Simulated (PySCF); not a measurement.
# InCl (SMILES [Cl][In]) at MP2/STO-3G

Aim: the vertical singlet–triplet gap of InCl at MP2/STO-3G, from 2 runs. The job is set up through a Python script.

The calculation is run with PySCF 2.14.0.

7 further runs of the same task are left out: 7 set aside as unsound or not needed.

**What is known from experiment.**

These values, all taken from reference works, describe free InCl in the gas phase, not solid indium(I) chloride. In the ¹Σ ground state the bond length is 2.4012 Å [4]. Microwave spectroscopy gives Bₑ = 0.1090580 cm⁻¹ for ¹¹⁵In³⁵Cl in the X ¹Σ⁺ state [3], which corresponds to the same bond length. The harmonic wavenumber ωₑ of that state, from electronic band spectra, is 317.4 cm⁻¹ [3], to be compared with a computed harmonic value. In the excited A ³Π₀⁺ state the bond is shorter and stiffer: band spectra give rₑ = 2.333 Å, Bₑ = 0.1155 cm⁻¹ and ωₑ = 340.3 cm⁻¹ [3].

The dissociation energy D₀ of ¹¹⁵In³⁵Cl is given as 428 kJ/mol [1] and, from thermochemical data with spectroscopic evidence, as 4.44 eV [3], which is the same energy in other units. Another compilation gives 435 kJ/mol for the bond strength [2]. The difference of 7 kJ/mol is smaller than the effect of spin-orbit coupling, which lowers the separated atoms, chiefly indium, more than the molecule. A calculation that omits it overestimates the dissociation energy by roughly 20 kJ/mol (0.2 eV), before any other error.

The first ionisation energy is listed as 9.51 eV, a value that its source marks as less certain [6], while photoelectron spectroscopy gives a vertical value of 9.75 eV [3]. The latter is the one to set beside an energy difference computed at the geometry of the neutral molecule. In the ultraviolet, molecular absorption spectrometry uses a wavelength of 267.2 nm [5].

Microwave spectroscopy gives nuclear quadrupole coupling constants e²Qq of −657 MHz at indium and −13.7 MHz at chlorine [7]. A second compilation lists 657.48 MHz for ¹¹⁵In [8], which matches the microwave result in magnitude but not in sign, and is best read as a magnitude. The chlorine coupling is far weaker than in a free chlorine atom, as expected for a strongly ionic bond.

Sources

[1] a printed reference work, on Group 13 diatomic hydrides and halides
[2] a printed reference work, on melting points, boiling points and bond dissociation energies
[3] a printed reference work, on spectroscopic constants of diatomic indium halides
[4] a printed reference work, on bond properties of heteronuclear diatomic molecules
[5] a printed reference work, on molecular absorption spectrometry of diatomic metal halides
[6] a printed reference work, on gas-phase ionization energies and ion thermochemistry of chlorine compounds
[7] a printed reference work, on nuclear quadrupole coupling in group III compounds
[8] a printed reference work, on nuclear quadrupole resonance data for metal compounds

The runs below aren't set against these values.

**1. The molecule**

The species is InCl (2 atoms), meant as a singlet with charge 0. As SMILES, `[Cl][In]`. The coordinates come from a PBE0-D4/def2-TZVP relaxation.

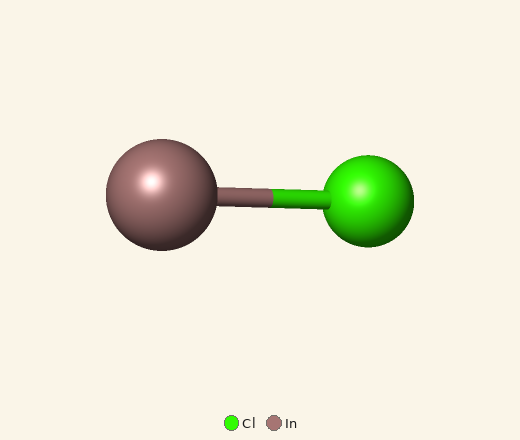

Viewed from a chosen angle; chlorine green, indium brown.

**2. The energy at MP2/STO-3G**

Contents of input.py:

```python
from pyscf import gto, scf, mp

molecule = gto.M(
    atom='''
Cl   0.000000   0.000000  -0.013930
In   0.000000   0.000000   2.399590
''',
    verbose=3,
    max_memory=1860,
    basis='sto-3g',
)

mf = scf.RHF(molecule)
mf.conv_tol = 1e-10
mf.kernel()
if not mf.converged:
    mf = mf.newton().run(mf.mo_coeff, mf.mo_occ)

pt = mp.MP2(mf, frozen=23).run()
e_final = pt.e_tot
print('E(%s) = %.9f' % ('MP2', e_final))
```

The run is started by

```bash
OMP_NUM_THREADS=1 python input.py
```

Standard output:

```text
converged SCF energy = -6137.51898393814
E(RMP2) = -6137.54381507081  E_corr = -0.0248311326763315
E(SCS-RMP2) = -6137.54712259568  E_corr = -0.0281386575436761
E(MP2) = -6137.543815071
```

Run time: 0.86 s. Hardware: 1 thread of Arm Neoverse V1, shared host; peak memory 0.12 GiB.

**3. The triplet, same level**

Contents of run.py:

```python
from pyscf import gto, mp

mol = gto.Mole()
mol.atom = '''
Cl     0.000000     0.000000    -0.026324
In     0.000000     0.000000     4.534568
'''
mol.max_memory = 1860
mol.unit = 'bohr'
mol.spin = 2
mol.basis = 'sto-3g'
mol.verbose = 3
mol.build()

myscf = mol.UHF()
myscf.conv_tol = 1e-10
myscf.kernel()
if not myscf.converged:
    myscf = myscf.newton().run(myscf.mo_coeff, myscf.mo_occ)

pt = mp.MP2(myscf, frozen=23).run()
energy = pt.e_tot
print('Final energy', energy)
```

The run is started by

```bash
OMP_NUM_THREADS=1 python run.py
```

Standard output:

```text
WARN: HOMO -0.243768670805266 >= LUMO -0.553311415845879

converged SCF energy = -6137.43623062529  <S^2> = 2.0016839  2S+1 = 3.0011224
E(UMP2) = -6137.44514384561  E_corr = -0.00891322031495524
E(SCS-UMP2) = -6137.44586520182  E_corr = -0.00963457652591837
Final energy -6137.445143845605
```

It took 0.91 s on 1 thread of Arm Neoverse V1, shared host; peak memory 0.12 GiB.

**4. Outcome**

Level: MP2/STO-3G, 23 core orbitals frozen.

```
                                                           quantity           value
                                              singlet: total energy  -6137.54382 Eh
                      singlet: dipole moment (Hartree–Fock density)          3.76 D
                       singlet: HOMO energy (Hartree–Fock orbitals)        -5.43 eV
                       singlet: LUMO energy (Hartree–Fock orbitals)         5.37 eV
                     singlet: HOMO–LUMO gap (Hartree–Fock orbitals)        10.80 eV
              singlet: correlation energy (23 core orbitals frozen)       -24.8 mEh
                                              triplet: total energy  -6137.44514 Eh
                      triplet: dipole moment (Hartree–Fock density)          5.27 D
triplet: HOMO energy (Hartree–Fock orbitals) (highest over α and β)        -3.16 eV
 triplet: LUMO energy (Hartree–Fock orbitals) (lowest over α and β)         3.21 eV
              triplet: correlation energy (23 core orbitals frozen)        -8.9 mEh
                         triplet: ⟨S²⟩ of the reference determinant           2.002
                   vertical energy of the triplet above the singlet        2.685 eV
```

**Reading.** At this shape the triplet lies 2.68 eV (62 kcal/mol) above the singlet. In a minimal basis such a difference can be off by several eV, whatever the method. Relativity is left out (singlet) although the molecule holds a heavy atom. Relativity is left out (triplet) although the molecule holds a heavy atom.
